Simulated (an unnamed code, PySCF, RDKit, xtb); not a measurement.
# Solving C2H6, step by step

Task: start from the formula C2H6, draw up candidate structures, narrow them down in stages, and characterise the one that lies lowest at 298.15 K.

The funnel: GFN2-xTB relaxations, single points with a density functional, relaxations at r2SCAN-D4/def2-SVP, harmonic vibrations, and a last energy at a higher level. All values are calculated.

### 1 Possible bonding patterns

A program enumerates the bonding patterns with one Lewis structure each (two rings at most, one unusual centre or charged pair), with their diastereomers. O–O, O–halogen and N–halogen bonds and N–N–N chains are not drawn. That gives 1 candidate.

```tsv
label	SMILES	spin
c252	CC	singlet
```

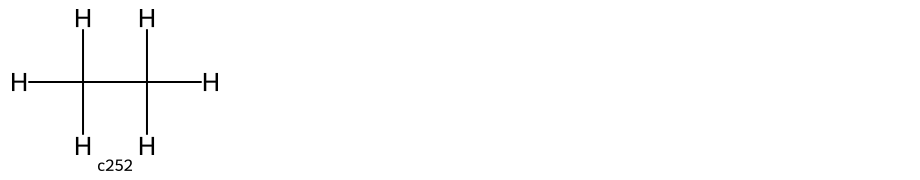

Structural formulas of the candidates.

Candidates are built by distance geometry, with a force field where one applies, in up to four conformers (letters a to d).

### 2 Cheap relaxation of all starts

All 1 starts are relaxed the same way. One of them, c252a (enumerated, embedded by distance geometry and MMFF94), in full:

start.xyz reads:

```xyz
8
c252a
C     -1.507194    -0.526480    -0.871400
C     -2.728522     0.258909    -1.333779
H     -0.990969    -0.931701    -1.744149
H     -0.782267     0.069194    -0.323286
H     -1.808094    -1.362353    -0.261548
H     -3.228406     0.688635    -0.475957
H     -2.350338     1.109660    -1.971305
H     -3.417162    -0.319539    -1.923168
```

The run is started by

```bash
$ xtb start.xyz --gfn 2 --opt
```

Standard output, shortened:

```text
* xtb version 6.7.1
[...]
          :  # basis functions                  14          :
[...]
          :  # electrons                        14          :
[...]
          :  Hamiltonian                  GFN2-xTB          :
[...]
          :  net charge                          0          :
          :  unpaired electrons                  0          :
[...]
   *** convergence criteria satisfied after 8 iterations ***
[...]
   *** GEOMETRY OPTIMIZATION CONVERGED AFTER 4 ITERATIONS ***
[...]
   *** convergence criteria satisfied after 3 iterations ***
[...]
         ::                     SUMMARY                     ::
         :::::::::::::::::::::::::::::::::::::::::::::::::::::
         :: total energy              -7.336368364212 Eh    ::
         :: gradient norm              0.000856384872 Eh/a0 ::
         :: HOMO-LUMO gap             15.485622574539 eV    ::
         ::.................................................::
         :: SCC energy                -7.453866475994 Eh    ::
         :: -> isotropic ES            0.002037765991 Eh    ::
         :: -> anisotropic ES          0.003094955987 Eh    ::
         :: -> anisotropic XC          0.005382020358 Eh    ::
         :: -> dispersion             -0.002033822620 Eh    ::
         :: repulsion energy           0.117498111781 Eh    ::
         :: add. restraining           0.000000000000 Eh    ::
         :: total charge              -0.000000000000 e     ::
         :::::::::::::::::::::::::::::::::::::::::::::::::::::
[...]
         7        2.0000           -0.4352993             -11.8451 (HOMO)
         8                          0.1337868               3.6405 (LUMO)
[...]
          | TOTAL ENERGY               -7.336368364212 Eh   |
          | GRADIENT NORM               0.000856384872 Eh/α |
          | HOMO-LUMO GAP              15.485622574539 eV   |
           -------------------------------------------------
[...]
```

### 3 Distinct minima at GFN2-xTB

1 of the 1 relaxations converged. 1 distinct structure remains:

```tsv
label	start	SMILES after	spin	energy (kcal/mol)
c252a	drawn	CC	singlet	0.0
```

### 4 Second filter: single points

A choice of the minima (the low ones first, few conformers of a pattern, up to a cap) and the lowest that fell apart get a single point at r2SCAN-D4/def2-SVP on the tight-binding geometry, and one at HF/STO-3G for comparison. The lowest singlets are also tried as triplets at the same geometry (label ending in t). The first, c252a:

input.yaml reads:

```yaml
crystal:
  periodic: [false, false, false]
  atoms:
    - symbol: C
      position_ang: [-1.502567, -0.538571, -0.888579]
    - symbol: C
      position_ang: [-2.700118, 0.286082, -1.337985]
    - symbol: H
      position_ang: [-0.977226, -0.948187, -1.747976]
    - symbol: H
      position_ang: [-0.804335, 0.073191, -0.321705]
    - symbol: H
      position_ang: [-1.821335, -1.365565, -0.257965]
    - symbol: H
      position_ang: [-3.227780, 0.691554, -0.477475]
    - symbol: H
      position_ang: [-2.382765, 1.114836, -1.966880]
    - symbol: H
      position_ang: [-3.396826, -0.327016, -1.906027]
basis:
  gaussian: {orbitals: def2-SVP}
scf: {lower_state_search: off}
hamiltonian: {xc: r2scan, dispersion: d4}
```

The run is started by

```bash
$ dft run input.yaml --threads 1 --pin off --max-ram 2610MiB --events-out events.jsonl --progress --plain --runs-dir runs
```

Standard output, shortened:

```text
Warning: RAYON_NUM_THREADS=1 ignored (pool sized by the plan → 1); use --threads N
Functional definition: r2SCAN
  name "r2SCAN"
[...]
664 factors; their error is unknown
[...]
mean field -2168.95610534 eV, -79.7076667001 hartree, gradient 1.5e-6 eV, S^2 0.000000; 0 other end points of the search recorded, 0 dependent functions left out
reference -2168.95611329 eV, -79.7076669920 hartree; 9, 9 occupied and 49, 49 virtual orbitals, 664 factors
Total energy: -2168.97376426 eV, -79.7083156534 hartree
Checks for a lower state left out: stability, starts, cluster_reference, orbital_swaps, neighbouring_geometries, increment
```

Wall time 1.4 s (1 thread of Intel Xeon Platinum 8259CL at 2.50GHz (Skylake/Cascade Lake), shared host).

Relative energies in kcal/mol, each column from its lowest structure that stays in one piece:

```tsv
label	SMILES	spin	GFN2-xTB	HF/STO-3G	r2SCAN-D4/def2-SVP
c252a	CC	singlet	0.0	0.0	0.0
c252at	CC	triplet	–	–	224.9
```

### 5 Third filter: density-functional geometries

2 candidates are relaxed at r2SCAN-D4/def2-SVP (chosen among the lowest in one piece, with other spins of them); 1 did not finish. The first, c252a:

input.py reads:

```python
# CC
from pyscf import gto, dft
from pyscf.geomopt.geometric_solver import kernel as optimise

system = gto.Mole()
system.atom = [
    ('C', (-1.502567, -0.538571, -0.888579)),
    ('C', (-2.700118, 0.286082, -1.337985)),
    ('H', (-0.977226, -0.948187, -1.747976)),
    ('H', (-0.804335, 0.073191, -0.321705)),
    ('H', (-1.821335, -1.365565, -0.257965)),
    ('H', (-3.227780, 0.691554, -0.477475)),
    ('H', (-2.382765, 1.114836, -1.966880)),
    ('H', (-3.396826, -0.327016, -1.906027)),
]
system.verbose = 3
system.basis = 'def2-svp'
system.max_memory = 1860
system.build()

calc0 = dft.RKS(system, xc='r2scan')
calc0 = calc0.density_fit(auxbasis='def2-universal-jkfit')
calc0.max_cycle = 100
calc0.conv_tol = 1e-10
calc0.grids.level = 4
calc0.disp = 'd4'
converged, mol_eq = optimise(calc0, maxsteps=100, convergence_set='GAU_TIGHT')
print('converged:', converged)
print(mol_eq.tostring())

calc0.reset(mol_eq)
system = mol_eq
calc0.kernel()
if not calc0.converged:
    calc0 = calc0.newton().run(calc0.mo_coeff, calc0.mo_occ)
etot = calc0.e_tot
print('E(%s) = %.9f' % ('R2SCAN', etot))
```

The run is started by

```bash
$ OMP_NUM_THREADS=1 python input.py
```

Standard output:

```text
#|     Arguments passed to driver run_optimizer():      |#
convergence_set           GAU_TIGHT
maxiter                   100
----------------------------------------------------------
Custom engine selected.
Bonds will be generated from interatomic distances less than 1.20 times sum of covalent radii
24 internal coordinates being used (instead of 24 Cartesians)
Internal coordinate system (atoms numbered from 1):
Distance 1-2
Distance 1-3
Distance 1-4
Distance 1-5
Distance 2-6
Distance 2-7
Distance 2-8
Angle 2-1-3
Angle 2-1-4
Angle 2-1-5
Angle 3-1-4
Angle 3-1-5
Angle 4-1-5
Angle 1-2-6
Angle 1-2-7
Angle 1-2-8
Angle 6-2-7
Angle 6-2-8
Angle 7-2-8
Dihedral 3-1-2-6
Dihedral 3-1-2-7
Dihedral 3-1-2-8
Dihedral 4-1-2-6
Dihedral 4-1-2-7
Dihedral 4-1-2-8
Dihedral 5-1-2-6
Dihedral 5-1-2-7
Dihedral 5-1-2-8
Translation-X 1-8
Translation-Y 1-8
Translation-Z 1-8
Rotation-A 1-8
Rotation-B 1-8
Rotation-C 1-8
> ===== Optimization Info: ====
> Job type: Energy minimization
> Maximum number of optimization cycles: 100
> Initial / maximum trust radius (Angstrom): 0.100 / 0.300
> Convergence Criteria:
> Will converge when all 5 criteria are reached:
>  |Delta-E| < 1.00e-06
>  RMS-Grad  < 1.00e-05
>  Max-Grad  < 1.50e-05
>  RMS-Disp  < 4.00e-05
>  Max-Disp  < 6.00e-05
> === End Optimization Info ===

Geometry optimization cycle 1
Cartesian coordinates (Angstrom)
 Atom        New coordinates             dX        dY        dZ
   C  -1.502567  -0.538571  -0.888579    0.000000  0.000000  0.000000
   C  -2.700118   0.286082  -1.337985    0.000000  0.000000  0.000000
   H  -0.977226  -0.948187  -1.747976    0.000000  0.000000  0.000000
   H  -0.804335   0.073191  -0.321705    0.000000  0.000000  0.000000
   H  -1.821335  -1.365565  -0.257965    0.000000  0.000000  0.000000
   H  -3.227780   0.691554  -0.477475    0.000000  0.000000  0.000000
   H  -2.382765   1.114836  -1.966880    0.000000  0.000000  0.000000
   H  -3.396826  -0.327016  -1.906027    0.000000  0.000000  0.000000

WARN: Mole.unit (angstrom) is changed to Bohr

converged SCF energy = -79.7083636581732
--------------- DFRKS_Scanner gradients ---------------
         x                y                z
0 C     0.0087835407    -0.0059416103     0.0034793514
1 C    -0.0084253387     0.0062149813    -0.0036957063
2 H    -0.0060739621     0.0045300205     0.0061441482
3 H    -0.0070357205    -0.0036469968    -0.0050209493
4 H     0.0007619255     0.0075616082    -0.0055147429
5 H     0.0058811837    -0.0045550253    -0.0058558843
6 H    -0.0007661344    -0.0075897504     0.0054824899
7 H     0.0068746734     0.0034268797     0.0049812382
----------------------------------------------
cycle 1: E = -79.7083636582  dE = -79.7084  norm(grad) = 0.0279441
Step    0 : Gradient = 9.880e-03/1.116e-02 (rms/max) Energy = -79.7083636582
Hessian Eigenvalues: 2.30000e-02 5.00000e-02 5.00000e-02 ... 3.50779e-01 3.50817e-01 3.51206e-01

Geometry optimization cycle 2
Cartesian coordinates (Angstrom)
 Atom        New coordinates             dX        dY        dZ
   C  -1.499493  -0.541133  -0.888055    0.003074 -0.002562  0.000524
   C  -2.703529   0.288022  -1.338217   -0.003411  0.001940 -0.000232
   H  -0.957062  -0.962260  -1.749493    0.020164 -0.014073 -0.001517
   H  -0.785092   0.068474  -0.312320    0.019243 -0.004717  0.009385
   H  -1.808878  -1.382539  -0.247890    0.012457 -0.016974  0.010075
   H  -3.247686   0.706393  -0.476527   -0.019906  0.014839  0.000948
   H  -2.394519   1.130894  -1.976526   -0.011754  0.016058 -0.009646
   H  -3.416708  -0.321536  -1.915559   -0.019882  0.005480 -0.009532
converged SCF energy = -79.7092785264709
--------------- DFRKS_Scanner gradients ---------------
         x                y                z
0 C     0.0031832684    -0.0021772415     0.0011868112
1 C    -0.0031183752     0.0022865574    -0.0012297831
2 H    -0.0001868342     0.0000999313    -0.0001371684
3 H    -0.0002218264     0.0002002146    -0.0000919702
4 H    -0.0002781188     0.0001377350    -0.0000792135
5 H     0.0001460312    -0.0001733588     0.0001414222
6 H     0.0002637990    -0.0001537621     0.0000950797
7 H     0.0002120280    -0.0002200798     0.0001148563
----------------------------------------------
cycle 2: E = -79.7092785265  dE = -0.000914868  norm(grad) = 0.00576987
Step    1 : Displace = 2.027e-02/2.484e-02 (rms/max) Trust = 1.000e-01 (=) Grad = 2.040e-03/4.058e-03 (rms/max) E (change) = -79.7092785265 (-9.149e-04) Quality = 0.993
Hessian Eigenvalues: 2.29995e-02 5.00000e-02 5.00000e-02 ... 3.50801e-01 3.51101e-01 3.76301e-01

Geometry optimization cycle 3
Cartesian coordinates (Angstrom)
 Atom        New coordinates             dX        dY        dZ
   C  -1.501687  -0.539729  -0.888744   -0.002194  0.001404 -0.000690
   C  -2.701477   0.286408  -1.337443    0.002052 -0.001614  0.000775
   H  -0.957659  -0.961607  -1.749252   -0.000597  0.000653  0.000241
   H  -0.785751   0.068328  -0.312462   -0.000659 -0.000146 -0.000142
   H  -1.808750  -1.382212  -0.248169    0.000128  0.000327 -0.000279
   H  -3.246890   0.706233  -0.476814    0.000796 -0.000160 -0.000287
   H  -2.394399   1.130181  -1.976273    0.000120 -0.000713  0.000254
   H  -3.416351  -0.321287  -1.915433    0.000357  0.000249  0.000126
converged SCF energy = -79.7093035969961
--------------- DFRKS_Scanner gradients ---------------
         x                y                z
0 C     0.0007257989    -0.0004922685     0.0002819342
1 C    -0.0007025678     0.0005297440    -0.0002949014
2 H    -0.0000603836     0.0000182451    -0.0001939371
3 H    -0.0000236137     0.0001979351     0.0000305091
4 H    -0.0001952215    -0.0000340184     0.0000517499
5 H     0.0000401488    -0.0000532042     0.0001925987
6 H     0.0001912951     0.0000338204    -0.0000368768
7 H     0.0000245099    -0.0002002753    -0.0000310531
----------------------------------------------
cycle 3: E = -79.709303597  dE = -2.50705e-05  norm(grad) = 0.00139868
Step    2 : Displace = 1.488e-03/2.724e-03 (rms/max) Trust = 1.414e-01 (+) Grad = 4.945e-04/9.280e-04 (rms/max) E (change) = -79.7093035970 (-2.507e-05) Quality = 1.246
Hessian Eigenvalues: 2.29795e-02 4.99996e-02 5.00000e-02 ... 3.50802e-01 3.51111e-01 3.57122e-01

Geometry optimization cycle 4
Cartesian coordinates (Angstrom)
 Atom        New coordinates             dX        dY        dZ
   C  -1.502324  -0.539362  -0.888966   -0.000637  0.000367 -0.000221
   C  -2.700911   0.285944  -1.337183    0.000565 -0.000464  0.000259
   H  -0.957130  -0.961725  -1.748355    0.000529 -0.000118  0.000898
   H  -0.785559   0.067281  -0.312417    0.000193 -0.001047  0.000045
   H  -1.807658  -1.382345  -0.248399    0.001091 -0.000133 -0.000231
   H  -3.247200   0.706758  -0.477729   -0.000310  0.000525 -0.000915
   H  -2.395401   1.130019  -1.976226   -0.001001 -0.000162  0.000047
   H  -3.416778  -0.320253  -1.915317   -0.000427  0.001034  0.000116
converged SCF energy = -79.7093061261683
--------------- DFRKS_Scanner gradients ---------------
         x                y                z
0 C    -0.0000134087     0.0000103972    -0.0000041872
1 C     0.0000157633    -0.0000086692     0.0000037846
2 H    -0.0000018302    -0.0000080442    -0.0000011591
3 H     0.0000064154     0.0000021760    -0.0000044186
4 H     0.0000021524     0.0000011874     0.0000076491
5 H    -0.0000076067    -0.0000047551     0.0000014515
6 H    -0.0000008325     0.0000065192     0.0000040048
7 H    -0.0000006856     0.0000011591    -0.0000071104
----------------------------------------------
cycle 4: E = -79.7093061262  dE = -2.52917e-06  norm(grad) = 3.22015e-05
Step    3 : Displace = 1.012e-03/1.153e-03 (rms/max) Trust = 2.000e-01 (+) Grad = 1.138e-05/1.838e-05 (rms/max) E (change) = -79.7093061262 (-2.529e-06) Quality = 0.991
Hessian Eigenvalues: 2.28413e-02 4.99959e-02 5.00000e-02 ... 3.50801e-01 3.51106e-01 3.56100e-01

Geometry optimization cycle 5
Cartesian coordinates (Angstrom)
 Atom        New coordinates             dX        dY        dZ
   C  -1.502324  -0.539377  -0.888963   -0.000001 -0.000016  0.000003
   C  -2.700913   0.285959  -1.337186   -0.000002  0.000015 -0.000003
   H  -0.957083  -0.961649  -1.748360    0.000047  0.000076 -0.000005
   H  -0.785617   0.067239  -0.312325   -0.000058 -0.000042  0.000093
   H  -1.807700  -1.382410  -0.248490   -0.000041 -0.000064 -0.000090
   H  -3.247126   0.706853  -0.477730    0.000074  0.000095 -0.000001
   H  -2.395379   1.129965  -1.976300    0.000021 -0.000054 -0.000074
   H  -3.416816  -0.320260  -1.915241   -0.000038 -0.000007  0.000076
converged SCF energy = -79.7093061344673
--------------- DFRKS_Scanner gradients ---------------
         x                y                z
0 C    -0.0000029285     0.0000025706    -0.0000009397
1 C     0.0000037293    -0.0000018519     0.0000007270
2 H    -0.0000036294    -0.0000053213     0.0000007291
3 H     0.0000030056     0.0000013169    -0.0000058369
4 H     0.0000014377     0.0000040332     0.0000049741
5 H    -0.0000041631    -0.0000055951    -0.0000002994
6 H    -0.0000002649     0.0000031842     0.0000053883
7 H     0.0000027840     0.0000016364    -0.0000047292
----------------------------------------------
cycle 5: E = -79.7093061345  dE = -8.29901e-09  norm(grad) = 1.68709e-05
Step    4 : Displace = 8.903e-05/1.054e-04 (rms/max) Trust = 2.828e-01 (+) Grad = 5.965e-06/6.980e-06 (rms/max) E (change) = -79.7093061345 (-8.299e-09) Quality = 1.772
Hessian Eigenvalues: 3.08241e-03 4.96748e-02 5.00000e-02 ... 3.50805e-01 3.51161e-01 3.91817e-01

Geometry optimization cycle 6
Cartesian coordinates (Angstrom)
 Atom        New coordinates             dX        dY        dZ
   C  -1.502361  -0.539467  -0.888948   -0.000036 -0.000090  0.000015
   C  -2.700884   0.286044  -1.337200    0.000029  0.000085 -0.000014
   H  -0.956738  -0.961157  -1.748379    0.000345  0.000491 -0.000019
   H  -0.785977   0.066908  -0.311665   -0.000361 -0.000331  0.000660
   H  -1.807950  -1.382884  -0.249095   -0.000250 -0.000475 -0.000605
   H  -3.246652   0.707523  -0.477758    0.000474  0.000671 -0.000028
   H  -2.395256   1.129628  -1.976818    0.000123 -0.000336 -0.000518
   H  -3.417120  -0.320258  -1.914740   -0.000305  0.000002  0.000501
converged SCF energy = -79.7093061622906
--------------- DFRKS_Scanner gradients ---------------
         x                y                z
0 C     0.0000236081    -0.0000178355     0.0000070050
1 C    -0.0000281277     0.0000140465    -0.0000061655
2 H    -0.0000033322     0.0000026234     0.0000019194
3 H    -0.0000028564     0.0000005444    -0.0000034338
4 H    -0.0000010865     0.0000048800    -0.0000007135
5 H     0.0000042755    -0.0000019893    -0.0000010901
6 H     0.0000014152    -0.0000022701     0.0000024678
7 H     0.0000060976    -0.0000000056     0.0000000129
----------------------------------------------
cycle 6: E = -79.7093061623  dE = -2.78233e-08  norm(grad) = 4.57414e-05
Step    5 : Displace = 6.053e-04/7.112e-04 (rms/max) Trust = 3.000e-01 (+) Grad = 1.617e-05/3.204e-05 (rms/max) E (change) = -79.7093061623 (-2.782e-08) Quality = 1.068
Hessian Eigenvalues: 2.57052e-03 4.96469e-02 5.00000e-02 ... 3.50839e-01 3.51163e-01 3.94248e-01

Geometry optimization cycle 7
Cartesian coordinates (Angstrom)
 Atom        New coordinates             dX        dY        dZ
   C  -1.502390  -0.539480  -0.888949   -0.000029 -0.000012 -0.000001
   C  -2.700851   0.286060  -1.337200    0.000033  0.000015  0.000000
   H  -0.956678  -0.961078  -1.748374    0.000061  0.000080  0.000005
   H  -0.786047   0.066817  -0.311528   -0.000069 -0.000091  0.000138
   H  -1.808012  -1.382984  -0.249221   -0.000062 -0.000099 -0.000126
   H  -3.246559   0.707660  -0.477776    0.000092  0.000137 -0.000018
   H  -2.395218   1.129573  -1.976913    0.000038 -0.000056 -0.000095
   H  -3.417181  -0.320228  -1.914644   -0.000061  0.000030  0.000096
converged SCF energy = -79.7093061647429
--------------- DFRKS_Scanner gradients ---------------
         x                y                z
0 C     0.0000077058    -0.0000063171     0.0000018517
1 C    -0.0000108400     0.0000039181    -0.0000011704
2 H    -0.0000010428     0.0000016657     0.0000009138
3 H    -0.0000014216     0.0000002878    -0.0000012789
4 H    -0.0000001518     0.0000022288    -0.0000005667
5 H     0.0000024969    -0.0000004196    -0.0000009069
6 H     0.0000002872    -0.0000014523     0.0000007497
7 H     0.0000029650     0.0000000873     0.0000004078
----------------------------------------------
cycle 7: E = -79.7093061647  dE = -2.45227e-09  norm(grad) = 1.64207e-05
Step    6 : Displace = 1.174e-04/1.390e-04 (rms/max) Trust = 3.000e-01 (=) Grad = 5.806e-06/1.159e-05 (rms/max) E (change) = -79.7093061647 (-2.452e-09) Quality = 1.234
Hessian Eigenvalues: 2.59632e-03 4.77346e-02 4.99999e-02 ... 3.50859e-01 3.51172e-01 3.80116e-01

Geometry optimization cycle 8
Cartesian coordinates (Angstrom)
 Atom        New coordinates             dX        dY        dZ
   C  -1.502406  -0.539490  -0.888948   -0.000016 -0.000010  0.000001
   C  -2.700829   0.286074  -1.337202    0.000022  0.000014 -0.000002
   H  -0.956674  -0.961081  -1.748367    0.000004 -0.000003  0.000006
   H  -0.786059   0.066768  -0.311487   -0.000012 -0.000049  0.000041
   H  -1.808050  -1.383015  -0.249254   -0.000038 -0.000032 -0.000032
   H  -3.246537   0.707699  -0.477785    0.000022  0.000039 -0.000010
   H  -2.395186   1.129578  -1.976926    0.000032  0.000005 -0.000013
   H  -3.417193  -0.320190  -1.914635   -0.000013  0.000037  0.000009
converged SCF energy = -79.7093061649434
--------------- DFRKS_Scanner gradients ---------------
         x                y                z
0 C     0.0000000838    -0.0000001293    -0.0000001848
1 C    -0.0000008588    -0.0000004856     0.0000004058
2 H     0.0000002479     0.0000003362    -0.0000001315
3 H     0.0000001230     0.0000004418     0.0000000189
4 H     0.0000003366     0.0000000911     0.0000001997
5 H     0.0000002800     0.0000001980     0.0000000327
6 H    -0.0000002827    -0.0000001022    -0.0000003922
7 H     0.0000000705    -0.0000003496     0.0000000510
----------------------------------------------
cycle 8: E = -79.7093061649  dE = -2.00501e-10  norm(grad) = 1.50086e-06
Step    7 : Displace = 2.315e-05/3.073e-05 (rms/max) Trust = 3.000e-01 (=) Grad = 5.306e-07/1.067e-06 (rms/max) E (change) = -79.7093061649 (-2.005e-10) Quality = 0.651
Hessian Eigenvalues: 2.59632e-03 4.77346e-02 4.99999e-02 ... 3.50859e-01 3.51172e-01 3.80116e-01
Converged! =D

converged: True
C          -1.50240597       -0.53949032       -0.88894840
C          -2.70082926        0.28607399       -1.33720216
H          -0.95667389       -0.96108080       -1.74836705
H          -0.78605876        0.06676772       -0.31148700
H          -1.80804958       -1.38301535       -0.24925356
H          -3.24653750        0.70769857       -0.47778532
H          -2.39518590        1.12957782       -1.97692576
H          -3.41719337       -0.32019036       -1.91463532
converged SCF energy = -79.7093061649783
E(R2SCAN) = -79.709306165
```

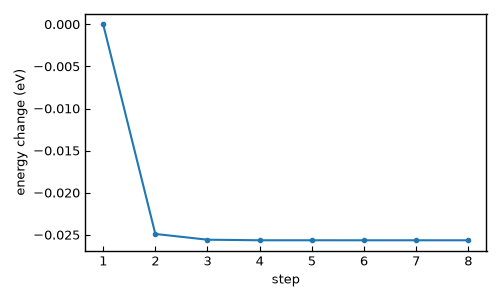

Energy along the run, all evaluated steps.

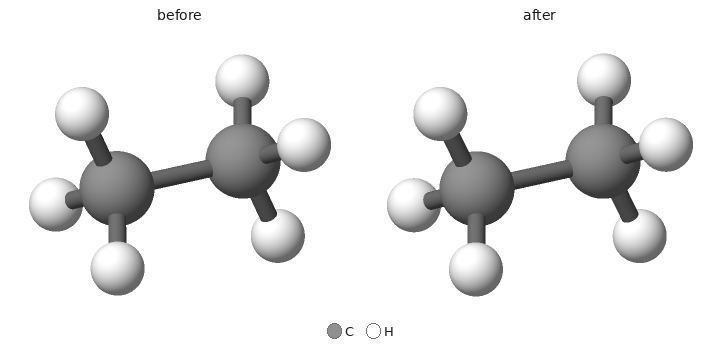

Before and after, at one scale.

After the run. Bond lengths: C1–C2 1.523 Å, C1–H3 1.102 Å, C1–H4 1.102 Å, C1–H5 1.102 Å, C2–H6 1.102 Å, C2–H7 1.102 Å, C2–H8 1.102 Å. Some angles: C1–C2–H6 111.6°, C1–C2–H7 111.6°, C1–C2–H8 111.6°, C2–C1–H3 111.6°, C2–C1–H4 111.6°, C2–C1–H5 111.6°, H6–C2–H7 107.3°, H6–C2–H8 107.3°, H7–C2–H8 107.3°, H3–C1–H4 107.3°.

[end of part 1 of 3]
